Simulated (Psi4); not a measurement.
# C2HF3 (trifluoroethylene) at B3LYP/def2-SVPD

What is the vertical ionisation energy of C2HF3 (trifluoroethylene) at B3LYP/def2-SVPD? 

Program for the calculation: Psi4 1.11.

1 further run of the same task is left out (set aside as unsound or not needed).

**Experimental background.**

A reference work gives 0 K onsets for three dissociative photoionization channels of the gas. Formation of CHF₂⁺ + CF begins at 13.856 ± 0.007 eV, of CF⁺ + CHF₂ at 14.16 ± 0.03 eV, and of CHF⁺ + CF₂ at 14.54 ± 0.02 eV [1]. The first two channels give the same pair of fragments, which requires an atom to migrate between the carbons before the C–C bond breaks, and differ only in which fragment carries the charge, so their separation of 0.30 eV is the amount by which the ionisation energy of CF exceeds that of CHF₂. All three onsets include zero-point energy. The fragments hold less of it than the parent molecule, which places the onsets below purely electronic reaction energies by roughly 0.1–0.3 eV, more than the quoted uncertainties.

The gas-phase enthalpy of formation derived from photoionization onsets is −494.6 ± 4.8 kJ/mol at 0 K and −499.9 ± 4.8 kJ/mol at 298 K [1]. These are one determination expressed at two temperatures, not two independent results.

Reference works also give a first ionisation potential of 10.14 eV [2] and a proton affinity of 699.4 kJ/mol [3], the latter being the enthalpy released when the molecule takes up a proton.

For the magnitude of the electric dipole moment, two reference works give 1.32 D [4] and 1.40 D [5], a difference of 0.08 D, or about 6%. The higher value carries a lower accuracy grade in its source.

Sources

[1] a printed reference work, on dissociative photoionization thermochemistry of fluorinated ethenes
[2] a printed reference work, on ionization potentials of molecular species
[3] a printed reference work, on gas-phase proton affinities of small molecules
[4] a printed reference work, on electric dipole moments of small molecules
[5] a printed reference work, on selected electric dipole moments of small molecules

This is context; the session makes no direct comparison.

**1. Starting point**

C2HF3: 6 atoms, total charge 0, spin state singlet. SMILES: `FC=C(F)F`. The coordinates come from a PBE0-D4/def2-TZVP relaxation.

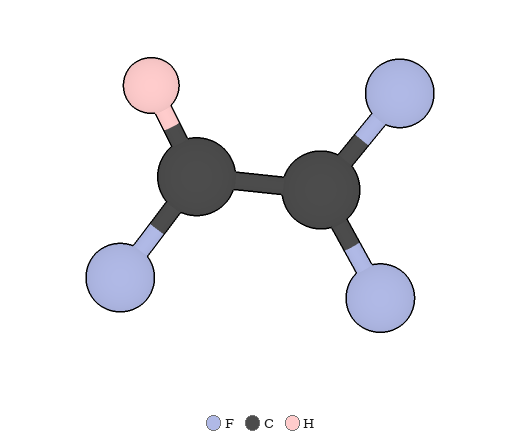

Viewed from a chosen angle; fluorine light blue, carbon dark grey, hydrogen pink.

**2. Energy and gradient at B3LYP/def2-SVPD**

c2hf3.py

```python
import psi4

psi4.set_memory(1600000000)
psi4.set_num_threads(1)
psi4.core.set_output_file('c2hf3.out', False)

mol = psi4.geometry("""
F
C 1 1.332299
C 2 1.320226 1 120.77303
F 3 1.307647 2 125.15623 1 -0.00329
F 3 1.312476 4 111.93406 2 179.99605
H 2 1.079582 3 122.82721 4 -179.99264
symmetry c1
""")

options = {'basis': 'def2-SVPD', 'puream': True, 'e_convergence': 1e-09, 'd_convergence': 1e-08, 'scf_type': 'pk', 'dft_radial_points': 99, 'dft_spherical_points': 590}
psi4.set_options(options)

E = psi4.gradient('b3lyp')
print('gradient / Eh bohr^-1')
print(E.np.round(6))
```

Command:

```bash
$ python c2hf3.py
```

c2hf3.out:

```text
[...]
  Running in c1 symmetry.
[...]
  Nuclear repulsion =  173.973909180387977
[...]
  Multiplicity = 1
[...]
  Nalpha       = 20
  Nbeta        = 20
[...]
    Number of basis functions: 117
[...]
   @RKS iter   1:  -375.92738874857702   -7.49150e-02   4.15814e-03 ADIIS/DIIS
[...]
   @RKS iter  12:  -376.02769649991603   -2.89901e-12   2.22993e-09 DIIS
[...]
    Orbital Energies [Eh]
    ---------------------
    Doubly Occupied:
       1A    -24.761896     2A    -24.761414     3A    -24.735730
       4A    -10.377876     5A    -10.294217     6A     -1.306503
       7A     -1.246830     8A     -1.238183     9A     -0.801361
      10A     -0.667322    11A     -0.617163    12A     -0.598139
      13A     -0.559783    14A     -0.539433    15A     -0.489132
      16A     -0.485425    17A     -0.478592    18A     -0.458306
      19A     -0.415723    20A     -0.277093
[...]
  @RKS Final Energy:  -376.02769649991603
   => Energetics <=
    Nuclear Repulsion Energy =            173.9739091803879774
    One-Electron Energy =                -865.1208384873257273
    Two-Electron Energy =                 349.4918325912775572
    DFT Exchange-Correlation Energy =     -34.3725997842558328
    Empirical Dispersion Energy =           0.0000000000000000
    VV10 Nonlocal Energy =                  0.0000000000000000
    Total Energy =                       -376.0276964999160327
[...]
 Multipole Moments:
 ------------------------------------------------------------------------------------
     Multipole            Electronic (a.u.)      Nuclear  (a.u.)        Total (a.u.)
 ------------------------------------------------------------------------------------
 L = 1.  Multiply by 2.5417464519 to convert [e a0] to [Debye]
 Dipole X            :         -0.0001339            0.0002034            0.0000696
 Dipole Y            :         -1.9630536            2.3877713            0.4247178
 Dipole Z            :          0.0299674            0.2459146            0.2758820
 Magnitude           :                                                    0.5064544
[...]
  -Total Gradient:
     Atom            X                  Y                   Z
    ------   -----------------  -----------------  -----------------
       1        0.000001170418    -0.000552555274     0.008104905440
       2       -0.000009910732    -0.006061567788     0.002027487864
       3        0.000006460330     0.003206340049    -0.002204375130
       4        0.000000648309     0.008263278422     0.003914828273
       5       -0.000002720380     0.000362842188    -0.009485430536
       6        0.000004359406    -0.005215112553    -0.002363796209
[...]
```

The script printed:

```text
gradient / Eh bohr^-1
[[ 1.000e-06 -5.530e-04  8.105e-03]
 [-1.000e-05 -6.062e-03  2.027e-03]
 [ 6.000e-06  3.206e-03 -2.204e-03]
 [ 1.000e-06  8.263e-03  3.915e-03]
 [-3.000e-06  3.630e-04 -9.485e-03]
 [ 4.000e-06 -5.215e-03 -2.364e-03]]
```

Wall time 27 s (1 thread of Intel Xeon Platinum 8488C (Sapphire Rapids), shared host); peak memory 0.69 GiB.

**3. The doublet cation: a single-point energy at UB3LYP/def2-SVPD**

input.json

```json
{
 "schema_name": "qcschema_input",
 "schema_version": 1,
 "molecule": {
  "schema_name": "qcschema_molecule",
  "schema_version": 2,
  "symbols": ["F", "C", "C", "F", "F", "H"],
  "geometry": [-1.67429735, -1.46567158, 2.4791317, -0.66764024, 0.34317426, 1.04615238, 0.64760914, -0.22922378, -0.99512978, 1.09188375, -2.52108362, -1.80525537, 1.67335248, 1.48721446, -2.46250211, -0.99135032, 2.26464779, 1.6504868],
  "molecular_charge": 1,
  "molecular_multiplicity": 2,
  "fix_symmetry": "c1"
 },
 "driver": "energy",
 "model": {
  "method": "b3lyp",
  "basis": "def2-SVPD"
 },
 "keywords": {
  "reference": "uks",
  "puream": true,
  "e_convergence": 1e-09,
  "d_convergence": 1e-08,
  "scf_type": "pk",
  "dft_radial_points": 99,
  "dft_spherical_points": 590,
  "maxiter": 200,
  "scf_properties": ["WIBERG_LOWDIN_INDICES", "MAYER_INDICES", "MULLIKEN_CHARGES"]
 }
}
```

Command:

```bash
$ psi4 --qcschema input.json -n 1 --memory 1600MB
```

stdout:

```text
[...]
  Running in c1 symmetry.
[...]
  Nuclear repulsion =  173.973934946271527
[...]
  Multiplicity = 2
[...]
  Nalpha       = 20
  Nbeta        = 19
[...]
    Number of basis functions: 117
[...]
   @UKS iter   1:  -375.60438204952851    2.48093e-01   2.81409e-03 DIIS/ADIIS
[...]
   @UKS iter  13:  -375.64295921176938   -3.46745e-12   4.37064e-09 DIIS
[...]
   @S^2 Observed:                7.516683942E-01
[...]
    Orbital Energies [Eh]
    ---------------------
    Alpha Occupied:
       1A    -25.056363     2A    -25.053900     3A    -25.045705
       4A    -10.723393     5A    -10.642181     6A     -1.594612
       7A     -1.541373     8A     -1.528587     9A     -1.140258
      10A     -0.950204    11A     -0.903063    12A     -0.893256
      13A     -0.858504    14A     -0.828995    15A     -0.790592
      16A     -0.765243    17A     -0.760842    18A     -0.731947
      19A     -0.707220    20A     -0.606612
    Alpha Virtual:
      21A     -0.320334    22A     -0.247570    23A     -0.198970
      24A     -0.151367    25A     -0.109959    26A     -0.090193
[...]
  @UKS Final Energy:  -375.64295921176938
   => Energetics <=
    Nuclear Repulsion Energy =            173.9739349462715268
    One-Electron Energy =                -853.3691524965703366
    Two-Electron Energy =                 337.7906665607164882
    DFT Exchange-Correlation Energy =     -34.0384082221870017
    Empirical Dispersion Energy =           0.0000000000000000
    VV10 Nonlocal Energy =                  0.0000000000000000
    Total Energy =                       -375.6429592117693801
[...]
 Multipole Moments:
 ------------------------------------------------------------------------------------
     Multipole            Electronic (a.u.)      Nuclear  (a.u.)        Total (a.u.)
 ------------------------------------------------------------------------------------
 L = 1.  Multiply by 2.5417464519 to convert [e a0] to [Debye]
 Dipole X            :          0.5117939           -0.7984015           -0.2866075
 Dipole Y            :         -0.9370770            1.8358430            0.8987660
 Dipole Z            :         -0.8352225            1.3244476            0.4892251
 Magnitude           :                                                    1.0626690
[...]
  Mulliken Charges: (a.u.)
   Center  Symbol    Alpha    Beta     Spin     Total
       1     F     4.71373  4.58694  0.12680 -0.30067
       2     C     2.93885  2.47865  0.46020  0.58251
       3     C     2.49542  2.19075  0.30467  1.31383
       4     F     4.68989  4.61840  0.07150 -0.30829
       5     F     4.67739  4.59345  0.08395 -0.27084
       6     H     0.48471  0.53183 -0.04711 -0.01654
   Total alpha = 20.00000, Total beta = 19.00000, Total charge =  1.00000
  Mayer Bond Indices:
[...]
```

The result, in JSON:

```text
{
 "driver": "energy",
 "model": {
  "method": "b3lyp",
  "basis": "def2-SVPD"
 },
 "success": true,
 "return_result": -375.6429592117694,
 "properties": {
  "calcinfo_nbasis": 117,
  "calcinfo_nmo": 117,
  "calcinfo_nalpha": 20,
  "calcinfo_nbeta": 19,
  "calcinfo_natom": 6,
  "nuclear_repulsion_energy": 173.97393494627153,
  "return_energy": -375.6429592117694,
  "scf_one_electron_energy": -853.3691524965703,
  "scf_two_electron_energy": 337.7906665607165,
  "scf_xc_energy": -34.038408222187,
  "scf_dipole_moment": [-0.28660754735177485, 0.8987660179797473, 0.4892250770047135],
  "scf_total_energy": -375.6429592117694,
  "scf_iterations": 13
 }
}
```

Wall time 31 s (1 thread of Intel Xeon Platinum 8488C (Sapphire Rapids), shared host); peak memory 0.7 GiB.

**4. What came out**

At B3LYP/def2-SVPD:

```
                                          quantity          value
                       singlet C2HF3: total energy  -376.02770 Eh
                      singlet C2HF3: dipole moment         1.29 D
                        singlet C2HF3: HOMO energy       -7.54 eV
                        singlet C2HF3: LUMO energy        0.04 eV
                      singlet C2HF3: HOMO–LUMO gap        7.58 eV
           singlet C2HF3: largest force on an atom     0.488 eV/Å
                      doublet cation: total energy  -375.64296 Eh
doublet cation: HOMO energy (highest over α and β)      -16.51 eV
 doublet cation: LUMO energy (lowest over α and β)      -13.41 eV
                              doublet cation: ⟨S²⟩          0.752
vertical ionisation energy (to the doublet cation)      10.469 eV
```

What this shows: Removing an electron at fixed nuclei costs 10.47 eV (241 kcal/mol). The largest force (singlet C2HF3) is 0.49 eV/Å: the shape isn't a stationary point for this species at this level. The negative HOMO energy of the first species, 7.54 eV, lies 2.93 eV below that difference. Mulliken charges (doublet cation) run from -0.31 on F4 to +1.31 on C3; in a basis this large or diffuse they mean little.
